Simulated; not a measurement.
# One shape, several levels: CH6Si (methylsilane)

Wanted: a comparison of 6 runs (HF/STO-3G, UHF/STO-3G, CAM-B3LYP/STO-3G, HSE06/STO-3G, PBE/STO-3G, UPBE0/STO-3G) of CH6Si (methylsilane). 

The results are computed with an electronic-structure code.

47 further runs of the same task are left out: 1 that didn't finish, 46 set aside as unsound or not needed.

**What is known from experiment.**

Methylsilane is a symmetric rotor whose threefold axis runs along the C–Si bond. A compilation of rotational spectroscopy gives the rotational constant B, perpendicular to that axis, as 10968.96 MHz [5]. The compiled C–Si bond length is 1.867 Å [4], and the compiled electric dipole moment of the gas-phase molecule is 0.735 D [1].

The gas-phase heat of formation from the elements is listed as −8.0 kcal/mol, a compiled experimental value [3]. For breaking one Si–H bond to give CH₃SiH₂ and H, a reference work lists an enthalpy of 374.9 kJ/mol at 298 K [6]; this is an older value, and later work puts it higher. Zero-point energy, only partly offset by thermal terms, places this enthalpy roughly 20 kJ/mol below the static bond energy.

Fragmentation on ionization was studied in the gas phase by electron impact with the retarding potential difference method. The compiled appearance energies are 11.45 ± 0.05 eV for CH₄Si⁺, formed with loss of H₂, 11.80 ± 0.05 eV for CH₅Si⁺, formed with loss of H, and 14.05 ± 0.05 eV for CH₃Si⁺, formed with loss of H₂ and H [2]. Among these three channels, loss of H₂ thus opens first, 0.35 eV below loss of a hydrogen atom. These energies are onsets of ion formation, not adiabatic reaction energies.

Sources

[1] a printed reference work, on gas-phase electric dipole moments of small molecules
[2] a printed reference work, on ionization and appearance potentials of silicon compounds
[3] a printed reference work, on calculated and experimental heats of formation of molecules
[4] a printed reference work, on pi bonding and geometry of small molecules
[5] a printed reference work, on rotational energy levels of symmetric rotor molecules
[6] a printed reference work, on bond dissociation energies of polyatomic molecules

This is context; the session makes no direct comparison.

## (1) Starting point

CH6Si has 8 atoms, charge 0, and is taken as a singlet. As SMILES, `C[SiH3]`. The H5–C1 distance was set to 1.638 Å, away from the relaxed value. At this shape a bond of the SMILES string is far longer than usual.

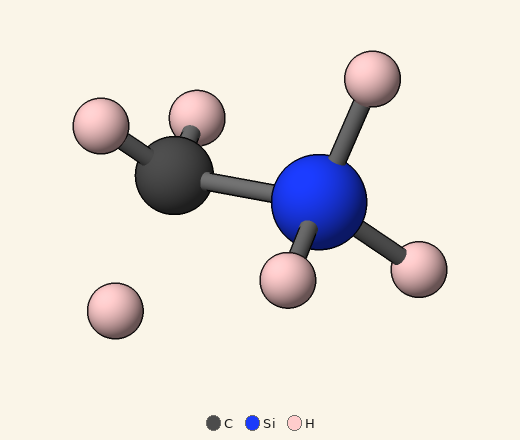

The structure, seen from a chosen angle (carbon dark grey, silicon blue, hydrogen pink).

## (2) A single-point energy at HF/STO-3G (run 1)

in.yaml reads:

```yaml
crystal:
  periodic: [false, false, false]
  atoms:
    - {symbol: C, position_ang: [-0.315561, -0.280792, -0.843512]}
    - {symbol: Si, position_ang: [0.028359, -0.735082, 0.938288]}
    - {symbol: H, position_ang: [-1.374531, -0.408022, -1.078792]}
    - {symbol: H, position_ang: [0.261409, -0.911952, -1.523012]}
    - {symbol: H, position_ang: [0.086600, 1.280720, -1.133860]}
    - {symbol: H, position_ang: [-0.759021, 0.125688, 1.862178]}
    - {symbol: H, position_ang: [1.471499, -0.560542, 1.256658]}
    - {symbol: H, position_ang: [-0.337171, -2.153742, 1.199568]}
basis:
  gaussian:
    orbitals: STO-3G
hamiltonian:
  xc: hf
accuracy: high
```

On the command line:

```sh
$ dft run in.yaml --threads 1 --pin off --max-ram 3480MiB --events-out events.jsonl --progress --plain --runs-dir runs
```

The log of the run:

```text
Warning: RAYON_NUM_THREADS=1 ignored (pool sized by the plan → 1); use --threads N
Functional definition: HF
  name "HF"
  exchange = exact_x
  correlation = 0
360 factors; integrals over basis functions are off by at most 1.4e-8 eV
mean field evaluation 1: about -8880.7092 eV, gradient 1.0e1 eV
mean field evaluation 2: about -8880.7334 eV, gradient 1.0e1 eV
mean field evaluation 4: about -8881.2304 eV, gradient 9.7e-1 eV
mean field evaluation 8: about -8881.2339 eV, gradient 7.1e-7 eV
mean field -8881.23385091 eV, -326.3793241045 hartree, gradient 5.9e-8 eV, S^2 0.000000; 0 other end points of the search recorded, 0 dependent functions left out
reference -8881.23385091 eV, -326.3793241045 hartree; 13, 13 occupied and 7, 7 virtual orbitals, 360 factors
Total energy: -8881.23385091 eV, -326.3793241045 hartree
```

It took 0.1 s on 1 thread of Arm Neoverse V2, shared host.

## (3) A single-point energy at UHF/STO-3G (run 2)

run.yaml reads:

```yaml
crystal:
  periodic: [false, false, false]
  atoms:
    - {symbol: C, position_ang: [-0.315561, -0.280792, -0.843512]}
    - {symbol: Si, position_ang: [0.028359, -0.735082, 0.938288]}
    - {symbol: H, position_ang: [-1.374531, -0.408022, -1.078792]}
    - {symbol: H, position_ang: [0.261409, -0.911952, -1.523012]}
    - {symbol: H, position_ang: [0.086600, 1.280720, -1.133860]}
    - {symbol: H, position_ang: [-0.759021, 0.125688, 1.862178]}
    - {symbol: H, position_ang: [1.471499, -0.560542, 1.256658]}
    - {symbol: H, position_ang: [-0.337171, -2.153742, 1.199568]}
basis:
  gaussian:
    orbitals: STO-3G
magnetization:
  spin_polarized: true
  initial_magnetization: 0
hamiltonian:
  xc: hf
accuracy: high
```

On the command line:

```sh
$ dft run run.yaml --threads 1 --pin off --max-ram 3480MiB --events-out events.jsonl --progress --plain --runs-dir runs
```

The log of the run:

```text
Warning: RAYON_NUM_THREADS=1 ignored (pool sized by the plan → 1); use --threads N
Functional definition: HF
  name "HF"
  exchange = exact_x
  correlation = 0
360 factors; integrals over basis functions are off by at most 1.4e-8 eV
mean field evaluation 1: about -8880.7092 eV, gradient 7.2e0 eV
mean field evaluation 2: about -8880.7334 eV, gradient 7.1e0 eV
mean field evaluation 4: about -8881.2304 eV, gradient 6.8e-1 eV
mean field evaluation 8: about -8881.2339 eV, gradient 6.4e-7 eV
mean field evaluation 16: about -8881.3045 eV, gradient 8.6e-3 eV
mean field -8881.30446772 eV, -326.3819192245 hartree, gradient 9.8e-8 eV, S^2 0.216656; 1 other end points of the search recorded, 0 dependent functions left out
reference -8881.30446772 eV, -326.3819192245 hartree; 13, 13 occupied and 7, 7 virtual orbitals, 360 factors
Total energy: -8881.30446772 eV, -326.3819192245 hartree
```

It took 0.14 s on 1 thread of Arm Neoverse V2, shared host.

Runs 3 to 5 aren't shown in full; the table further down has their settings and results.

## (4) The energy at UPBE0/STO-3G (run 6)

in.yaml, as its differences from that of step 2:

```diff
@@ -12,6 +12,5 @@
 basis:
-  gaussian:
-    orbitals: STO-3G
-hamiltonian:
-  xc: hf
+  gaussian: {orbitals: STO-3G}
 accuracy: high
+magnetization: {spin_polarized: true}
+hamiltonian: {xc: {name: PBE0}}
```

On the command line:

```sh
$ dft run in.yaml --threads 1 --pin off --max-ram 3480MiB --events-out events.jsonl --progress --plain --runs-dir runs
```

The log of the run:

```text
Warning: RAYON_NUM_THREADS=1 ignored (pool sized by the plan → 1); use --threads N
Functional definition: PBE0
  name "PBE0"
  parameter a = 0.25
  parameter kappa = 0.804
  parameter beta = 0.06672455060314922
  exchange = (1 - a)*pbe_x(kappa = kappa, mu = beta*pi^2/3) + a*exact_x
  correlation = pbe_c(beta = beta)
360 factors; integrals over basis functions are off by at most 1.4e-8 eV
mean field evaluation 1: about -8900.6136 eV, gradient 8.7e0 eV
mean field evaluation 2: about -8900.9698 eV, gradient 5.0e0 eV
mean field evaluation 4: about -8901.1471 eV, gradient 2.2e-1 eV
mean field evaluation 8: about -8901.0547 eV, gradient 4.1e-4 eV
mean field evaluation 16: about -8901.0547 eV, gradient 1.0e-8 eV
mean field -8901.05469545 eV, -327.1077267061 hartree, gradient 1.0e-8 eV, S^2 0.000000; 0 other end points of the search recorded, 0 dependent functions left out
reference -8901.05469706 eV, -327.1077267653 hartree; 13, 13 occupied and 7, 7 virtual orbitals, 360 factors
Total energy: -8901.05469706 eV, -327.1077267653 hartree
```

Run time: 1.9 s. Hardware: 1 thread of Arm Neoverse V2, shared host; peak memory 0.14 GiB.

## (5) Overview of the runs

```csv
run,level,energy (Eh),wall time
1,HF/STO-3G,-326.379324,0.1 s
2,UHF/STO-3G,-326.381919,0.14 s
3,CAM-B3LYP/STO-3G,-327.225850,1.3 s
4,HSE06/STO-3G,-327.098101,1.4 s
5,PBE/STO-3G,-327.054841,1.1 s
6,UPBE0/STO-3G,-327.107727,1.9 s
```

## (6) Results

| quantity | value |
| --- | --- |
| run 6: total energy | -327.10773 Eh |

Totals of different functionals can't be ranked against each other. In runs 1, 2, 3, 4, 5, 6 the basis is minimal, so the values are rough. Spin contamination of the reference: run 2 ⟨S²⟩ = 0.22. All runs together took 6 s, the longest 1.9 s.
